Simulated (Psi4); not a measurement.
**AlCl3 (aluminium trichloride (monomer)) at M06-2X/6-311+G(d,p)**

Aim: the vertical singlet–triplet gap of AlCl3 (aluminium trichloride (monomer)) at M06-2X/6-311+G**, from 2 runs. 

The results are computed with Psi4 1.11.

**What is known from experiment.**

The AlCl₃ monomer is a planar molecule of D₃h symmetry, in which three equivalent polar Al–Cl bonds surround an aluminium atom that is short of an electron pair and therefore readily forms the chlorine-bridged dimer Al₂Cl₆.

For the length of these bonds, one reference work gives 2.063 Å from gas electron diffraction [5] and another gives 206.8 pm (2.068 Å) [4], a difference of 0.005 Å. The electron-diffraction distance is averaged over thermal vibration and so exceeds the equilibrium distance of a static calculation, by roughly 0.01 Å.

The valence orbitals appear in the gas-phase photoelectron spectrum, for which a reference work lists six bands. The first four, at 12.01, 12.47, 12.73 and 13.33 eV, are assigned to chlorine π orbitals, and the last two, at 14.04 and 15.97 eV, to σ-bonding orbitals [3]. This count matches the symmetry: in D₃h the six chlorine π orbitals form four levels, two of them doubly degenerate, and the three σ-bonding orbitals form two levels, one of them doubly degenerate. The π bands span 1.32 eV, and the two σ bands lie 1.93 eV apart.

The enthalpy of formation of the gaseous monomer from the elements is given in compilations as −584.50 kJ/mol [1] and −583.2 kJ/mol [2], which differ by 1.3 kJ/mol. Both refer to one mole of AlCl₃ units as separate molecules, so the energy released on dimerisation is not included.

Sources

[1] a printed reference work, on thermochemical data of aluminium and boron compounds
[2] a printed reference work, on standard thermodynamic data of inorganic compounds
[3] a printed reference work, on photoelectron spectra of gaseous metal halides and oxides
[4] a printed reference work, on bond lengths and angles of period 3 molecules
[5] a printed reference work, on gas-phase structures of small inorganic molecules

This is context; the session makes no direct comparison.

### Step 1. The molecule

AlCl3: 4 atoms, total charge 0, spin state singlet. As SMILES, `Cl[Al](Cl)Cl`. Geometry: relaxed at PBE0-D4/def2-TZVP.

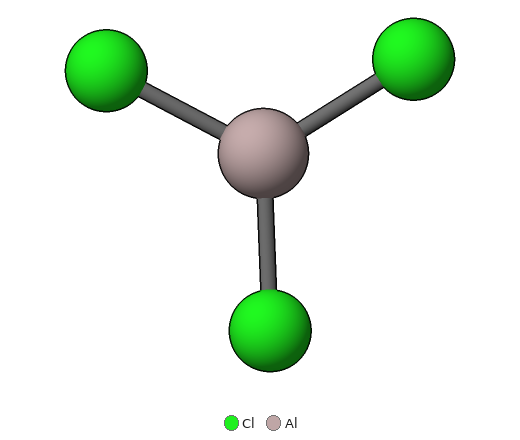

The structure, seen from a chosen angle (chlorine green, aluminium light grey).

### Step 2. Energy and forces at M06-2X/6-311+G(d,p)

The input, alcl3.py:

```python
import psi4

psi4.set_memory(2200000000)
psi4.set_num_threads(1)
psi4.core.set_output_file('run.log', False)

m = psi4.geometry("""
0 1
Cl    -2.14493364    -0.20492190     3.26206413
Al     0.00001890     0.00000000    -0.00003779
Cl     3.29182732    -2.08631433    -0.30921589
Cl    -1.14691258     2.29125513    -2.95282935
units au
symmetry c1
no_reorient
no_com
""")

psi4.set_options({
    'puream': True,
    'e_convergence': 1e-09,
    'd_convergence': 1e-08,
    'scf_type': 'pk',
    'dft_radial_points': 99,
    'dft_spherical_points': 590,
})

e_tot, wfn = psi4.gradient('m06-2x/6-311+G**', molecule=m, return_wfn=True)
psi4.oeprop(wfn, 'WIBERG_LOWDIN_INDICES', 'DIPOLE', 'LOWDIN_CHARGES')
print('gradient / Eh bohr^-1')
print(e_tot.np.round(6))
print(f'energy = {wfn.energy():.10f} Eh')
```

Run with:

```bash
$ python alcl3.py
```

run.log:

```text
[...]
  Running in c1 symmetry.
[...]
  Nuclear repulsion =  297.623989508481714
[...]
  Multiplicity = 1
[...]
  Nalpha       = 32
  Nbeta        = 32
[...]
    Number of basis functions: 120
[...]
   @RKS iter   1: -1623.16205057382672   -2.89356e-01   3.39848e-03 ADIIS/DIIS
[...]
   @RKS iter   9: -1623.22062504449264   -3.86535e-12   2.12442e-09 DIIS
[...]
    Orbital Energies [Eh]
    ---------------------
    Doubly Occupied:
       1A   -102.684937     2A   -102.684931     3A   -102.684928
       4A    -56.946884     5A     -9.828581     6A     -9.828578
       7A     -9.828568     8A     -7.551398     9A     -7.551394
      10A     -7.551391    11A     -7.548432    12A     -7.548429
      13A     -7.548427    14A     -7.547855    15A     -7.547851
      16A     -7.547848    17A     -4.475665    18A     -2.981895
      19A     -2.978956    20A     -2.978956    21A     -0.948519
      22A     -0.930417    23A     -0.930414    24A     -0.540279
      25A     -0.473339    26A     -0.473338    27A     -0.440635
      28A     -0.422614    29A     -0.422609    30A     -0.415009
      31A     -0.414999    32A     -0.396907
[...]
  @RKS Final Energy: -1623.22062504449264
   => Energetics <=
    Nuclear Repulsion Energy =            297.6239895084817135
    One-Electron Energy =               -2836.7646991702131345
    Two-Electron Energy =                 964.9125925392024783
    DFT Exchange-Correlation Energy =     -48.9925079219635791
    Empirical Dispersion Energy =           0.0000000000000000
    VV10 Nonlocal Energy =                  0.0000000000000000
    Total Energy =                      -1623.2206250444924081
[...]
  -Total Gradient:
     Atom            X                  Y                   Z
    ------   -----------------  -----------------  -----------------
       1       -0.000284551257    -0.000037254466     0.000452691511
       2       -0.000004269317     0.000003986016    -0.000002854706
       3        0.000463135337    -0.000299699728    -0.000031170699
       4       -0.000140151770     0.000315895351    -0.000430820778
[...]
 Multipole Moments:
 ------------------------------------------------------------------------------------
     Multipole            Electronic (a.u.)      Nuclear  (a.u.)        Total (a.u.)
 ------------------------------------------------------------------------------------
 L = 1.  Multiply by 2.5417464519 to convert [e a0] to [Debye]
 Dipole X            :          0.0001296           -0.0000756            0.0000540
 Dipole Y            :         -0.0003372            0.0003213           -0.0000159
 Dipole Z            :          0.0001067           -0.0001701           -0.0000634
 Magnitude           :                                                    0.0000848
[...]
```

The script printed:

```text
gradient / Eh bohr^-1
[[-2.85e-04 -3.70e-05  4.53e-04]
 [-4.00e-06  4.00e-06 -3.00e-06]
 [ 4.63e-04 -3.00e-04 -3.10e-05]
 [-1.40e-04  3.16e-04 -4.31e-04]]
energy = -1623.2206250445 Eh
```

It took 45 s on 1 thread of AMD EPYC 7R43 (Zen 3), shared host; peak memory 0.76 GiB.

### Step 3. The triplet: the energy at UM06-2X/6-311+G(d,p)

The input, calc.dat:

```
memory 2200 MB

molecule geom {
  0 3
  Cl    -1.135050    -0.108440     1.726210
  Al     0.000010     0.000000    -0.000020
  Cl     1.741960    -1.104030    -0.163630
  Cl    -0.606920     1.212480    -1.562570
  units angstrom
  symmetry c1
  no_reorient
  no_com
}

set {
  basis                6-311+G**
  reference            uks
  puream               true
  e_convergence        1e-09
  d_convergence        1e-08
  scf_type             pk
  dft_radial_points    99
  dft_spherical_points 590
  maxiter              100
}

result, w = energy("m06-2x", return_wfn=True)
oeprop(w, "MULLIKEN_CHARGES", "WIBERG_LOWDIN_INDICES", "DIPOLE")
```

Run with:

```bash
$ psi4 calc.dat calc.out -n 1
```

calc.out, shortened:

```text
[...]
  Running in c1 symmetry.
[...]
  Nuclear repulsion =  297.623989262121370
[...]
  Multiplicity = 3
[...]
  Nalpha       = 33
  Nbeta        = 31
[...]
    Number of basis functions: 120
[...]
   @UKS iter   1: -1622.93112728568667   -5.84320e-02   3.00097e-03 DIIS/ADIIS
[...]
   @UKS iter  11: -1622.97561971132609   -9.07221e-11   8.62913e-09 DIIS
[...]
   @S^2 Observed:                2.010031380E+00
[...]
  @UKS Final Energy: -1622.97561971132609
   => Energetics <=
    Nuclear Repulsion Energy =            297.6239892621213698
    One-Electron Energy =               -2835.6758439507202638
    Two-Electron Energy =                 964.0402529337779924
    DFT Exchange-Correlation Energy =     -48.9640179565053870
    Empirical Dispersion Energy =           0.0000000000000000
    VV10 Nonlocal Energy =                  0.0000000000000000
    Total Energy =                      -1622.9756197113260896
[...]
 Multipole Moments:
 ------------------------------------------------------------------------------------
     Multipole            Electronic (a.u.)      Nuclear  (a.u.)        Total (a.u.)
 ------------------------------------------------------------------------------------
 L = 1.  Multiply by 2.5417464519 to convert [e a0] to [Debye]
 Dipole X            :          0.0001586           -0.0000756            0.0000830
 Dipole Y            :         -0.0003847            0.0003213           -0.0000634
 Dipole Z            :          0.0002695           -0.0001701            0.0000994
 Magnitude           :                                                    0.0001442
[...]
  Mulliken Charges: (a.u.)
   Center  Symbol    Alpha    Beta     Spin     Total
       1    CL     8.30072  8.27183  0.02889  0.42745
       2    AL     8.09793  6.18455  1.91338 -1.28248
       3    CL     8.30067  8.27178  0.02890  0.42755
       4    CL     8.30068  8.27184  0.02884  0.42748
   Total alpha = 33.00000, Total beta = 31.00000, Total charge =  0.00000
  Wiberg Bond Indices using Orthogonal Lowdin Orbitals:
  Total Bond Index:
  Irrep: 1 Size: 4 x 4
[...]
```

It took 67 s on 1 thread of AMD EPYC 7R43 (Zen 3), shared host; peak memory 0.76 GiB.

### Step 4. Results

Level: M06-2X/6-311+G**.

```
                                        quantity           value
                           singlet: total energy  -1623.22063 Eh
                          singlet: dipole moment          0.00 D
                            singlet: HOMO energy       -10.80 eV
                            singlet: LUMO energy        -1.17 eV
                          singlet: HOMO–LUMO gap         9.63 eV
               singlet: largest force on an atom      0.028 eV/Å
                           triplet: total energy  -1622.97562 Eh
                          triplet: dipole moment          0.00 D
     triplet: HOMO energy (highest over α and β)        -4.27 eV
                                   triplet: ⟨S²⟩           2.010
vertical energy of the triplet above the singlet        6.667 eV
```

**Reading.** At this shape the triplet lies 6.67 eV (154 kcal/mol) above the singlet. Mulliken charges (triplet) run from -1.28 on Al2 to +0.43 on Cl3; in a basis this large or diffuse they mean little.
